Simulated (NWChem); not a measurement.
# S2O (Disulfur monoxide): levels of theory compared

We compute a comparison of 3 runs (HF/3-21G, PBE0/def2-SVP, PBE0/def2-TZVP) of S2O (Disulfur monoxide). 

The results are computed with NWChem 7.3.0.

2 further runs of the same task are left out: 2 set aside as unsound or not needed. Runs told in other sessions of the task aren't counted.

**Experimental background.**

The species is the bent gas-phase molecule with the atom order S–S–O; all the values are compiled ones from reference works. Its geometry comes from infrared and microwave spectroscopy and is given under several definitions of structure, which treat zero-point vibration differently and so need not coincide. The S–O distance is 1.45621 ± 0.00013 Å as the equilibrium value r_e, 1.4554 ± 0.0003 Å in the mass-dependent structure r_m^ρ, 1.4586 ± 0.0019 Å in the substitution structure r_s and 1.457 ± 0.015 Å in the effective structure r_0 [4]. These span about 0.003 Å, and the gap of 0.0008 Å between r_e and r_m^ρ exceeds their combined uncertainties. For comparison with a computed energy minimum, r_e is the appropriate S–O distance, since the other three are not defined at the minimum. The S–S distance is 1.8840 ± 0.0002 Å (r_m^ρ), 1.8852 ± 0.0022 Å (r_s) and 1.887 ± 0.012 Å (r_0) [4], three values that agree within their uncertainties. Of these, r_m^ρ is designed to approximate the equilibrium distance most closely, but the S–O results show that it can depart from r_e by more than its quoted error. The S–S–O angle depends little on the definition: it is 117.876 ± 0.004° at equilibrium, 117.89 ± 0.01° for r_m^ρ, 117.91 ± 0.17° for r_s and 118.01 ± 0.43° for r_0 [4], while another compilation gives an r_0 angle of 118° [3].

The rotational constants from rotational spectroscopy, in the A-reduction, are A = 41915.44 MHz, B = 5059.1 MHz and C = 4507.16 MHz [6]. A second compilation lists A₀ = 1.398 cm⁻¹, B₀ = 0.169 cm⁻¹ and C₀ = 0.150 cm⁻¹ for the ground vibrational level [3], and the two sets agree after conversion of units, to the digits given. With B and C close together and A much larger, the molecule is a near-prolate asymmetric top. The total electric dipole moment is 1.47 D [5]. The first ionisation energy of the SSO isomer is 10.584 ± 0.005 eV [2]. The enthalpy of formation of the ideal gas from the elements at 0 K is −12.75 ± 0.25 kcal/mol [1]. This enthalpy includes the molecule's zero-point energy, roughly 3 kcal/mol, which has to be added to a static electronic energy, with the corresponding terms for the elements, before the two are compared.

Sources

[1] a printed reference work, on enthalpies of formation of small gas molecules
[2] a printed reference work, on ionisation energies of gas-phase atoms and small molecules
[3] a printed reference work, on rotational constants and geometry of small molecules
[4] a printed reference work, on Structures of small inorganic molecules from spectroscopy
[5] a printed reference work, on electric dipole moments of small molecules
[6] a printed reference work, on rotational and centrifugal distortion constants of asymmetric rotors

The runs below aren't set against these values.

### Step 1. The molecule

S2O has 3 atoms, charge 0, and is taken as a singlet. As SMILES, `O=S=S`. Geometry: relaxed at PBE0-D4/def2-TZVP.

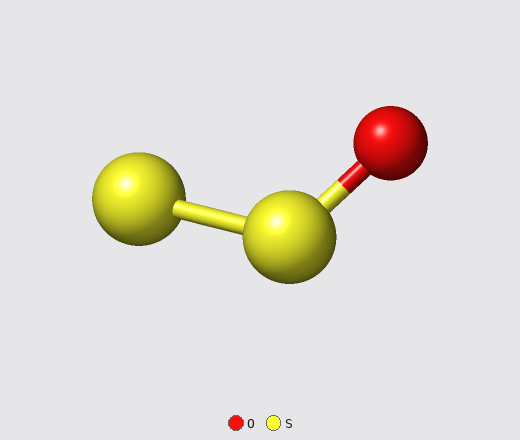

Viewed from a chosen angle; oxygen red, sulfur yellow.

### Step 2. Energy and gradient at HF/3-21G (run 1)

Contents of test.nw:

```
start test
memory stack 880 mb heap 220 mb global 1100 mb
charge 0

geometry units au noautosym nocenter noautoz
 O      0.85345701     2.27526805     0.93195623
 S      0.99989189    -0.38835762     0.28145581
 S     -1.85333000    -1.88691043    -1.21341204
end

basis spherical bse
 * library 3-21G
end

scf
 thresh 1e-08
 maxiter 80
end

task scf gradient
```

Run with:

```sh
$ nwchem test.nw > test.out
```

The log of the run:

```text
[...]
  functions       =    35
[...]
  wavefunction    = RHF
[...]
         Total SCF energy =   -865.384894160876
      One-electron energy =  -1478.852971570216
      Two-electron energy =    471.126353163682
 Nuclear repulsion energy =    142.341724245657
        Time for solution =      1.1s
[...]
                         RHF ENERGY GRADIENTS
    atom               coordinates                        gradient
                 x          y          z           x          y          z
   1 O       0.853457   2.275268   0.931956    0.012684  -0.131017  -0.029889
   2 S       0.999892  -0.388358   0.281456   -0.091267   0.094861  -0.009925
   3 S      -1.853330  -1.886910  -1.213412    0.078583   0.036156   0.039814
[...]
```

Wall time 1.8 s (1 thread of Intel Xeon Platinum 8223CL at 3.00GHz (Skylake/Cascade Lake), shared host); peak memory 0.098 GiB.

### Step 3. Energy and gradient at PBE0/def2-SVP (run 2)

Contents of m1.xyz:

```xyz
3
Disulfur monoxide
O      0.451630     1.204020     0.493170
S      0.529120    -0.205510     0.148940
S     -0.980740    -0.998510    -0.642110
```

Contents of run.py:

```python
from ase.io import read
from ase.calculators.nwchem import NWChem

system = read('m1.xyz')

calc = NWChem(
    label='m1',
    theory='dft',
    memory='2200 mb',
    basis='def2-SVP',
    basispar='spherical bse',
    dft={'xc': 'pbe0', 'mult': '1', 'grid': 'xfine', 'convergence': 'energy 1e-08', 'iterations': '100', 'mulliken': None, 'print': 'low'},
)
system.calc = calc

forces = system.get_forces()
print("Total energy (eV):", round(system.get_potential_energy(), 6))
print("forces (eV/A):")
for s, f in zip(system.symbols, forces):
    print(f"{s:2s} {f[0]:10.5f} {f[1]:10.5f} {f[2]:10.5f}")
```

Run with:

```sh
$ export ASE_NWCHEM_COMMAND="nwchem PREFIX.nwi > PREFIX.nwo"
$ python run.py
```

The log of the run:

```text
Total energy (eV): -23698.169426
forces (eV/A):
O    -0.04222    1.32674    0.33584
S     0.65589   -0.97573   -0.00668
S    -0.61367   -0.35101   -0.32915
```

The calculator wrote m1.nwi:

```
title "m1"

permanent_dir m1

scratch_dir m1

start m1

geometry units angstrom nocenter noautosym noautoz
  O  4.5162999999999998e-01 1.2040200000000001e+00 4.9317000000000000e-01
  S  5.2912000000000003e-01 -2.0551000000000000e-01 1.4893999999999999e-01
  S  -9.8073999999999995e-01 -9.9851000000000001e-01 -6.4210999999999996e-01
end

memory 2200 mb

basis spherical bse noprint
   * library def2-SVP
end

dft
  xc pbe0
  mult 1
  grid xfine
  convergence energy 1e-08
  iterations 100
  mulliken
  print low
end

task dft gradient
```

m1.nwo (excerpt; [...] marks lines left out):

```text
[...]
         Total DFT energy =     -870.891670312935
      One electron energy =    -1484.955782471816
           Coulomb energy =      531.328048765906
    Exchange-Corr. energy =      -59.605671158393
 Nuclear repulsion energy =      142.341734551369
[... 5 lines left out ...]
     ---------------------------------------------
      Total Density - Mulliken Population Analysis
     ---------------------------------------------
    Atom       Charge   Shell Charges
 -----------   ------   -------------------------------------------------------
    1 O    8     8.38   1.99  1.12  0.76  2.78  1.71  0.02
    2 S   16    15.48   2.00  1.99  1.31  0.54  5.93  1.72  1.65  0.35
    3 S   16    16.13   2.00  1.99  1.28  0.65  5.93  1.79  2.44  0.06
[...]
                         DFT ENERGY GRADIENTS
    atom               coordinates                        gradient
                 x          y          z           x          y          z
   1 O       0.853457   2.275268   0.931956    0.000821  -0.025801  -0.006531
   2 S       0.999892  -0.388358   0.281456   -0.012755   0.018975   0.000130
   3 S      -1.853330  -1.886910  -1.213412    0.011934   0.006826   0.006401
 Task  times  cpu:        8.1s     wall:        8.1s
 Total times  cpu:        8.1s     wall:        8.1s
```

It took 9.6 s on 1 thread of Intel Xeon Platinum 8223CL at 3.00GHz (Skylake/Cascade Lake), shared host; peak memory 0.12 GiB.

### Step 4. Energy and gradient at PBE0/def2-TZVP (run 3)

Contents of os2.nw:

```
start os2
title "OS2 PBE0"
memory stack 880 mb heap 220 mb global 1100 mb

geometry units au noautosym nocenter noautoz
 O   0.85345701  2.27526805  0.93195623
 S   0.99989189 -0.38835762  0.28145581
 S  -1.85333000 -1.88691043 -1.21341204
end

basis spherical bse
 * library def2-TZVP
end

dft
 xc pbe0
 grid fine
 convergence energy 1e-08
 iterations 100
 mulliken
end

task dft gradient
```

Run with:

```sh
$ nwchem os2.nw > os2.out
```

The log of the run:

```text
[...]
          Wavefunction type:  closed shell.
          No. of atoms     :     3
          No. of electrons :    40
[...]
          Charge           :     0
          Spin multiplicity:     1
[...]
          AO basis - number of functions:   105
[...]
              XC Information
              --------------
                         PBE0 Method XC Functional
                     Hartree-Fock (Exact) Exchange  0.250
          PerdewBurkeErnzerhof Exchange Functional  0.750
            Perdew 1991 LDA Correlation Functional  1.000 local
           PerdewBurkeErnz. Correlation Functional  1.000 non-local
[...]
 d= 0,ls=0.0,diis     1   -871.1776826944 -1.01D+03  1.26D-02  1.37D+00     2.6
[...]
 d= 0,ls=0.0,diis    11   -871.2895276482 -3.29D-09  3.55D-07  9.96D-10    22.6
         Total DFT energy =     -871.289527648189
      One electron energy =    -1485.813103023011
           Coulomb energy =      531.805951623391
    Exchange-Corr. energy =      -59.624100494226
 Nuclear repulsion energy =      142.341724245657
[...]
      Total Density - Mulliken Population Analysis
     ---------------------------------------------
    Atom       Charge   Shell Charges
 -----------   ------   -------------------------------------------------------
    1 O    8     8.34   0.79  1.18  0.61  0.94  0.33  1.83  1.85  0.76  0.00  0.03  0.00
    2 S   16    15.55   2.01  0.48  1.48  1.15  0.70  4.17  1.67  0.87  1.91  0.53  0.18  0.35  0.04
    3 S   16    16.12   2.01  0.47  1.48  1.13  0.79  4.18  1.67  0.91  2.31  1.06  0.03  0.06  0.01
[...]
  wavefunction    = closed shell
                         DFT ENERGY GRADIENTS
    atom               coordinates                        gradient
                 x          y          z           x          y          z
   1 O       0.853457   2.275268   0.931956   -0.000034  -0.000060  -0.000029
   2 S       0.999892  -0.388358   0.281456   -0.000009   0.000001  -0.000003
   3 S      -1.853330  -1.886910  -1.213412    0.000043   0.000058   0.000032
[...]
```

Run time: 31 s. Hardware: 1 thread of Intel Xeon Platinum 8223CL at 3.00GHz (Skylake/Cascade Lake), shared host; peak memory 0.13 GiB.

### Step 5. All runs side by side

| run | level | iteration cap | module | energy (Eh) | dipole moment (D) | HOMO energy (eV) | LUMO energy (eV) | wall time |
| --- | --- | --- | --- | --- | --- | --- | --- | --- |
| 1 | HF/3-21G | 80 | scf | -865.384894 | 2.05 | -10.95 | -1.17 | 1.8 s |
| 2 | PBE0/def2-SVP | 100 | dft | -870.891670 | – | – | – | 9.6 s |
| 3 | PBE0/def2-TZVP | 100 | dft | -871.289528 | 1.49 | -8.12 | -3.92 | 31 s |

### Step 6. What came out

| quantity | value |
| --- | --- |
| run 3: total energy | -871.28953 Eh |
| run 3: dipole moment | 1.49 D |
| run 3: HOMO energy | -8.12 eV |
| run 3: LUMO energy | -3.92 eV |
| run 3: HOMO–LUMO gap | 4.20 eV |
| run 3: largest force on an atom | 0.004 eV/Å |

All runs together took 42 s, the longest 31 s.
